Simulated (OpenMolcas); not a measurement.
**C2HF3 (trifluoroethylene): RI-MP2/cc-pVTZ (RICD fitting)**

What is the energy change on altering one bond length of C2HF3 (trifluoroethylene) at RI-MP2/cc-pVTZ (RICD fitting)? 

The calculation is run with OpenMolcas 26.06.

**Experimental background.**

A reference work gives 0 K onsets for three dissociative photoionization channels of the gas. Formation of CHF₂⁺ + CF begins at 13.856 ± 0.007 eV, of CF⁺ + CHF₂ at 14.16 ± 0.03 eV, and of CHF⁺ + CF₂ at 14.54 ± 0.02 eV [1]. The first two channels give the same pair of fragments, which requires an atom to migrate between the carbons before the C–C bond breaks, and differ only in which fragment carries the charge, so their separation of 0.30 eV is the amount by which the ionisation energy of CF exceeds that of CHF₂. All three onsets include zero-point energy. The fragments hold less of it than the parent molecule, which places the onsets below purely electronic reaction energies by roughly 0.1–0.3 eV, more than the quoted uncertainties.

The gas-phase enthalpy of formation derived from photoionization onsets is −494.6 ± 4.8 kJ/mol at 0 K and −499.9 ± 4.8 kJ/mol at 298 K [1]. These are one determination expressed at two temperatures, not two independent results.

Reference works also give a first ionisation potential of 10.14 eV [2] and a proton affinity of 699.4 kJ/mol [3], the latter being the enthalpy released when the molecule takes up a proton.

For the magnitude of the electric dipole moment, two reference works give 1.32 D [4] and 1.40 D [5], a difference of 0.08 D, or about 6%. The higher value carries a lower accuracy grade in its source.

Sources

[1] a printed reference work, on dissociative photoionization thermochemistry of fluorinated ethenes
[2] a printed reference work, on ionization potentials of molecular species
[3] a printed reference work, on gas-phase proton affinities of small molecules
[4] a printed reference work, on electric dipole moments of small molecules
[5] a printed reference work, on selected electric dipole moments of small molecules

The runs below aren't set against these values.

### 1 The molecule

C2HF3: 6 atoms, total charge 0, spin state singlet. SMILES: `FC=C(F)F`. Geometry: relaxed at PBE0-D4/def2-TZVP.

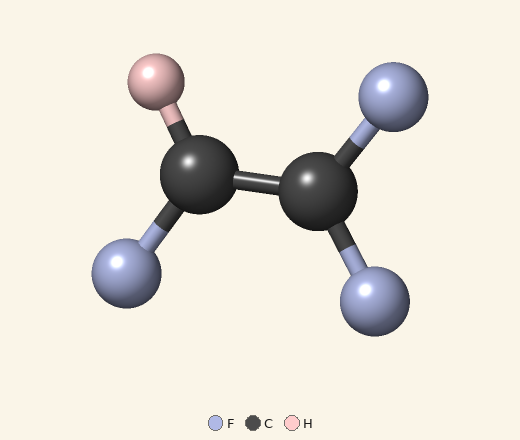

Viewed from a chosen angle; fluorine light blue, carbon dark grey, hydrogen pink.

### 2 A single-point energy at RI-MP2/cc-pVTZ (RICD fitting)

job.inp reads:

```
* C2HF3 RI-MP2

&GATEWAY
  BasLib=$CurrDir
  Coord
  6
  bohr
  F     -1.67429735    -1.46567158     2.47913170
  C     -0.66764024     0.34317426     1.04615238
  C      0.64760914    -0.22922378    -0.99512978
  F      1.09188375    -2.52108362    -1.80525537
  F      1.67335248     1.48721446    -2.46250211
  H     -0.99135032     2.26464779     1.65048680
  Basis=cc-pVTZ
  Group=NoSym
  RICD

&SEWARD

&SCF
  PrOrbitals=0

&MBPT2
  Frozen=5
```

The basis set cc-pVTZ is read from a file made from the Basis Set Exchange's data (not shown).

On the command line:

```console
$ export MOLCAS_MEM=1860
$ pymolcas job.inp > job.log
```

Log:

```text
--- Start Module: gateway ---
[...]
--- Stop Module: gateway /rc=_RC_ALL_IS_WELL_ ---
[...]
      Basis functions          164
[...]
--- Start Module: scf ---
[...]
       Convergence after  11 Iterations
[...]
::    Total SCF energy                               -374.7218373751
[...]
      Total spin, S                                     0.0000000000
[...]
      Total electronic charge=   40.000000
      Total            charge=   -0.000000
[...]
      Dipole Moment (debye):
      Origin of the operator (angstrom)=    0.1257   -0.2829   -0.2046
                   X= -1.1483E-01               Y=  1.4144E+00               Z=  2.5641E-01           Total=  1.4420E+00
      Quadrupole Moment (debye*angstrom):
[...]
--- Stop Module: scf /rc=_RC_ALL_IS_WELL_ ---
[...]
--- Start Module: mbpt2 ---
[...]
WARNING!
Default frozen orbitals as non valence orbitals is overwritten by user input.
Default values:   5
[...]
       Reference weight ( Cref**2 )         =        0.81576
::    Total MBPT2 energy                             -375.7761038757
[...]
--- Stop Module: mbpt2 /rc=_RC_ALL_IS_WELL_ ---
[...]
```

It took 13 s on 1 thread of Arm Neoverse V1, shared host; peak memory 0.14 GiB.

### 3 The distorted shape at the same level

job.inp reads:

```
* C2HF3 RI-MP2

&GATEWAY
 BasLib = $CurrDir
 Coord
 6
 bohr
 F     -2.17758999    -2.37002837     3.19557034
 C     -0.66764024     0.34317426     1.04615238
 C      0.64760914    -0.22922378    -0.99512978
 F      1.09188375    -2.52108362    -1.80525537
 F      1.67335248     1.48721446    -2.46250211
 H     -0.99135032     2.26464779     1.65048680
 Basis = cc-pVTZ
 Group = NoSym
 RICD

&SEWARD

&SCF
 PrOrbitals = 0

&MBPT2
 Frozen = 5
```

The basis set cc-pVTZ is read from a file made from the Basis Set Exchange's data (not shown).

On the command line:

```console
$ export MOLCAS_MEM=1860
$ pymolcas job.inp > job.log
```

Log:

```text
--- Start Module: gateway ---
[...]
--- Stop Module: gateway /rc=_RC_ALL_IS_WELL_ ---
[...]
      Basis functions          164
[...]
--- Start Module: scf ---
[...]
       Convergence after  14 Iterations
[...]
::    Total SCF energy                               -374.5774120435
[...]
      Total spin, S                                     0.0000000000
[...]
      Total electronic charge=   40.000000
      Total            charge=   -0.000000
[...]
      Dipole Moment (debye):
      Origin of the operator (angstrom)=    0.0640   -0.3938   -0.1168
                   X=  1.3879E+00               Y=  3.1987E+00               Z= -1.9356E+00           Total=  3.9880E+00
      Quadrupole Moment (debye*angstrom):
[...]
--- Stop Module: scf /rc=_RC_ALL_IS_WELL_ ---
[...]
--- Start Module: mbpt2 ---
[...]
WARNING!
Default frozen orbitals as non valence orbitals is overwritten by user input.
Default values:   5
[...]
       Reference weight ( Cref**2 )         =        0.79414
::    Total MBPT2 energy                             -375.6582483956
[...]
--- Stop Module: mbpt2 /rc=_RC_ALL_IS_WELL_ ---
[...]
```

Wall time 15 s (1 thread of Arm Neoverse V1, shared host); peak memory 0.14 GiB.

### 4 Results

At RI-MP2/cc-pVTZ (RICD fitting), 5 core orbitals frozen:

| quantity | value |
| --- | --- |
| first shape: total energy | -375.77610 Eh |
| first shape: dipole moment (mean-field density) | 1.44 D |
| first shape: HOMO energy (Hartree–Fock orbitals) | -10.71 eV |
| first shape: LUMO energy (Hartree–Fock orbitals) | 4.38 eV |
| first shape: HOMO–LUMO gap (Hartree–Fock orbitals) | 15.09 eV |
| first shape: correlation energy (5 core orbitals frozen) | -1054.3 mEh |
| distorted shape: total energy | -375.65825 Eh |
| distorted shape: dipole moment (mean-field density) | 3.99 D |
| distorted shape: HOMO energy (Hartree–Fock orbitals) | -12.46 eV |
| distorted shape: LUMO energy (Hartree–Fock orbitals) | 0.47 eV |
| distorted shape: HOMO–LUMO gap (Hartree–Fock orbitals) | 12.94 eV |
| distorted shape: correlation energy (5 core orbitals frozen) | -1080.8 mEh |
| energy change with the F1–C2 bond stretched from 1.332 to 1.998 Å | 3.207 eV |

With the F1–C2 bond stretched from 1.332 to 1.998 Å the energy rises by 3.21 eV (309 kJ/mol). The first shape isn't relaxed at this level, so the change isn't measured from a minimum.
